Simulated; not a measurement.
**GeH4 (SMILES [H][Ge]([H])([H])[H]): levels of theory compared**

Wanted: a comparison of 6 runs (B2PLYP/STO-3G, BHLYP/STO-3G, HSE06/STO-3G, MP2/STO-3G, CCSDT(Q)/STO-3G, CCSDT/STO-3G) of GeH4. 

Program for the calculation: unnamed code.

30 further runs of the same task are left out: 2 that didn't finish, 28 set aside as unsound or not needed.

**What is known from experiment.**

All the values below are taken from reference works and serve as general checks on a calculation rather than fine tests.

The Ge-H bond length of the tetrahedral molecule is given as 1.5251 Å, from infrared and Raman spectroscopy [2], and as 1.527 Å [1]. The two differ by about 0.002 Å, so either can serve as the reference for a computed geometry.

The fundamentals from vibrational spectroscopy are ν1 (a1) at 2106 cm⁻¹, ν2 (e) at 930.9 cm⁻¹, ν3 (t2) at 2113.6 cm⁻¹ and ν4 (t2) at 819.3 cm⁻¹ [3]. The antisymmetric stretch is also listed at 2114 cm⁻¹ [1]. In these older values the two stretches lie about 8 cm⁻¹ apart; later high-resolution work puts them closer still, within roughly 1 cm⁻¹, so their order is a poor test of a harmonic calculation. Against a static calculation, zero-point motion lengthens the bond by roughly 0.01 Å, and anharmonicity lowers the stretching fundamentals by roughly 80 cm⁻¹ from their harmonic values.

Soft X-ray absorption shows Ge 3p excitation lines at 124.7 and 129.7 eV [4]. These compare with energies of core-excited states, not with ground-state orbital energies.

The ⁷³Ge NMR shift is −283.7 ppm relative to Me4Ge [5], probably measured in the liquid or in solution rather than in the gas, so it is only a rough guide for the free molecule; a computed counterpart needs the shielding of both molecules at the same level of theory.

Two energies call for caution. The proton affinity, for formation of GeH5⁺, is 166.2 kcal/mol from work of 1980 [6]; it is tied to the scale of its time, and the later scale is higher. The first ionisation potential is listed as 11.33 eV [6], an old onset value well above the adiabatic threshold of about 10.5 eV from later photoionisation work, and it is not a sound reference for an adiabatic calculation.

Sources

[1] a printed reference work, on XH stretching frequencies of simple hydrides
[2] a printed reference work, on gas-phase molecular structures, bond lengths and angles
[3] a printed reference work, on vibrational frequencies of small polyatomic molecules
[4] a printed reference work, on synchrotron absorption and photoionization spectroscopy of molecules
[5] a printed reference work, on NMR chemical shifts of germanium, tin and lead
[6] a printed reference work, on gas-phase ion energetics and ionization potentials

This is context; the session makes no direct comparison.

**1. The structure to begin with**

The species is GeH4 (5 atoms), meant as a singlet with charge 0. SMILES: `[H][Ge]([H])([H])[H]`. The H4–Ge1 distance was set to 2.224 Å, away from the relaxed value. At this shape a bond of the SMILES string is far longer than usual.

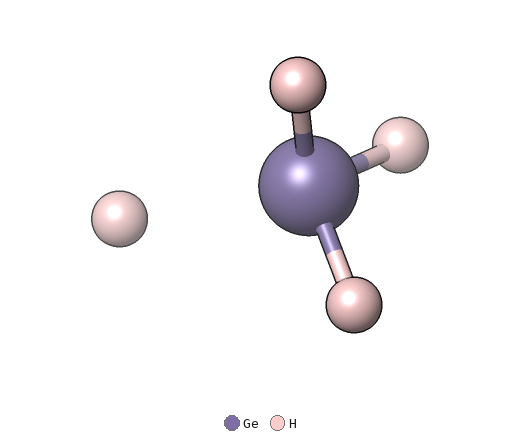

The structure, seen from a chosen angle (germanium purple, hydrogen pink).

**2. The energy at B2PLYP/STO-3G (run 1)**

File job.yaml:

```yaml
crystal:
  periodic: [false, false, false]
  atoms:
    - {symbol: Ge, position_ang: [0.353964, -0.606279, 0.236466]}
    - {symbol: H, position_ang: [0.365324, -0.624869, 1.718606]}
    - {symbol: H, position_ang: [1.748744, -0.596689, -0.266814]}
    - {symbol: H, position_ang: [-0.707610, 1.213950, -0.473620]}
    - {symbol: H, position_ang: [-0.345046, -1.812989, -0.267894]}
basis:
  gaussian:
    orbitals: STO-3G
hamiltonian:
  xc: {name: B2PLYP}
correlation:
  frozen_orbitals: {Ge: 9, H: 0}
accuracy: high
```

On the command line:

```sh
$ dft run job.yaml --threads 1 --pin off --max-ram 2610MiB --events-out events.jsonl --progress --plain --runs-dir runs
```

The program printed:

```text
Warning: RAYON_NUM_THREADS=1 ignored (pool sized by the plan → 1); use --threads N
Functional definition: B2PLYP
  name "B2PLYP"
  parameter a = 0.53
  parameter c = 0.27
  exchange = (1 - a)*b88_x + a*exact_x
  correlation = (1 - c)*lyp_c + c*(mp2_os + mp2_ss)
286 factors; integrals over basis functions are off by at most 5.4e-8 eV
mean field evaluation 1: about -55918.1908 eV, gradient 9.9e0 eV
mean field evaluation 2: about -55918.1610 eV, gradient 9.8e0 eV
mean field evaluation 4: about -55918.7302 eV, gradient 4.3e-1 eV
mean field evaluation 8: about -55918.7308 eV, gradient 2.3e-3 eV
mean field evaluation 16: about -55918.7308 eV, gradient 2.0e-8 eV
mean field -55918.73077121 eV, -2054.9754527651 hartree, gradient 2.0e-8 eV, S^2 0.000000; 0 other end points of the search recorded, 0 dependent functions left out; unrestricted orbitals would lower it
9 core orbitals not correlated: weight in the atoms' cores, before any rotation towards them, 1.000 or more for the frozen orbitals, at most 0.000 for the correlated occupied ones
reference -55918.73078741 eV, -2054.9754533601 hartree; 9, 9 occupied and 4, 4 virtual orbitals, 286 factors
second order -2.20236395 eV of doubles, -0.00000000 eV of singles
Total energy: -55919.32542567 eV, -2054.9973059133 hartree
```

Run time: 1.3 s. Hardware: 1 thread of Intel Xeon Platinum 8375C at 2.90GHz (Ice Lake), shared host; peak memory 0.11 GiB.

**3. The energy at BHLYP/STO-3G (run 2)**

job.yaml, as its differences from that of step 2:

```diff
@@ -9,8 +9,5 @@
 basis:
-  gaussian:
-    orbitals: STO-3G
-hamiltonian:
-  xc: {name: B2PLYP}
-correlation:
-  frozen_orbitals: {Ge: 9, H: 0}
+  gaussian: {orbitals: STO-3G}
+total_charge: 0
+hamiltonian: {xc: {name: BHLYP}}
 accuracy: high
```

On the command line:

```sh
$ dft run job.yaml --threads 1 --pin off --max-ram 2610MiB --events-out events.jsonl --progress --plain --runs-dir runs
```

The program printed:

```text
Warning: RAYON_NUM_THREADS=1 ignored (pool sized by the plan → 1); use --threads N
Functional definition: BHLYP
  name "BHLYP"
  parameter a = 0.5
[... 1 set-up line as earlier in the session ...]
  correlation = lyp_c
286 factors; integrals over basis functions are off by at most 5.4e-8 eV
mean field evaluation 1: about -55929.8593 eV, gradient 1.0e1 eV
mean field evaluation 2: about -55930.1476 eV, gradient 7.0e0 eV
mean field evaluation 4: about -55930.4396 eV, gradient 5.0e-2 eV
mean field evaluation 8: about -55930.4019 eV, gradient 4.9e-4 eV
mean field -55930.40185991 eV, -2055.4043573637 hartree, gradient 7.8e-8 eV, S^2 0.000000; 0 other end points of the search recorded, 0 dependent functions left out
reference -55930.40187718 eV, -2055.4043579985 hartree; 18, 18 occupied and 4, 4 virtual orbitals, 286 factors
Total energy: -55930.40187718 eV, -2055.4043579985 hartree
```

Wall time 0.76 s (1 thread of Intel Xeon Platinum 8375C at 2.90GHz (Ice Lake), shared host); peak memory 0.11 GiB.

Runs 3 to 5 aren't shown in full; the table further down has their settings and results.

**4. The energy at CCSDT/STO-3G (run 6)**

File input.yaml:

```yaml
crystal:
  periodic: [false, false, false]
  atoms:
    - {symbol: Ge, position_ang: [0.353964, -0.606279, 0.236466]}
    - {symbol: H, position_ang: [0.365324, -0.624869, 1.718606]}
    - {symbol: H, position_ang: [1.748744, -0.596689, -0.266814]}
    - {symbol: H, position_ang: [-0.707610, 1.213950, -0.473620]}
    - {symbol: H, position_ang: [-0.345046, -1.812989, -0.267894]}
basis:
  gaussian:
    orbitals: STO-3G
total_charge: 0
correlation:
  method: ccsdt
  frozen_orbitals: {Ge: 9, H: 0}
accuracy: high
scf:
  omitted_lower_state_checks: [cluster_reference, increment]
```

On the command line:

```sh
$ dft run input.yaml --threads 1 --pin off --max-ram 2610MiB --events-out events.jsonl --progress --plain --runs-dir runs
```

The program printed (excerpt; [...] marks lines left out):

```text
Warning: RAYON_NUM_THREADS=1 ignored (pool sized by the plan → 1); use --threads N
Functional definition: HF
  name "HF"
[...]
286 factors; integrals over basis functions are off by at most 5.4e-8 eV
[...]
mean field -55890.93051677 eV, -2053.9538122581 hartree, gradient 4.8e-8 eV, S^2 0.000000; 0 other end points of the search recorded, 0 dependent functions left out; unrestricted orbitals would lower it
9 core orbitals not correlated: weight in the atoms' cores, before any rotation towards them, 1.000 or more for the frozen orbitals, at most 0.000 for the correlated occupied ones
reference -55890.93051677 eV, -2053.9538122581 hartree; 9, 9 occupied and 4, 4 virtual orbitals, 286 factors
second order -1.60612365 eV of doubles, -0.00000000 eV of singles
cycle   1  -2.20017473 eV  change   -5.9e-1 eV  update   8.6e-2
[...]
cycle  24  -2.65446005 eV  change   -1.8e-9 eV  update  5.6e-10
Total energy: -55893.58497683 eV, -2054.0513618658 hartree
Checks for a lower state left out: cluster_reference, increment
```

Wall time 0.32 s (1 thread of Intel Xeon Platinum 8375C at 2.90GHz (Ice Lake), shared host).

**5. Overview of the runs**

```tsv
run	level	frozen core orbitals	energy (Eh)	wall time
1	B2PLYP/STO-3G	9	-2054.997306	1.3 s
2	BHLYP/STO-3G	–	-2055.404358	0.76 s
3	HSE06/STO-3G	–	-2055.122407	0.94 s
4	MP2/STO-3G	9	-2054.012836	0.14 s
5	CCSDT(Q)/STO-3G	9	-2054.051402	0.36 s
6	CCSDT/STO-3G	9	-2054.051362	0.32 s
```

**6. Outcome**

| quantity | value |
| --- | --- |
| run 6: total energy | -2054.05136 Eh |
| run 6: correlation energy (9 core orbitals frozen) | -97.5 mEh |
| run 6: T1 diagnostic | 0.005 |

**Reading.** Totals of different functionals can't be ranked against each other. In runs 1, 4, 5, 6 the log says that unrestricted orbitals would lower the reference, so the values rest on an unstable closed-shell determinant (other closed-shell runs at this shape may share the fault). In runs 1, 2, 3, 4, 5, 6 the basis is minimal, so the values are rough. All runs together took 3.8 s, the longest 1.3 s.
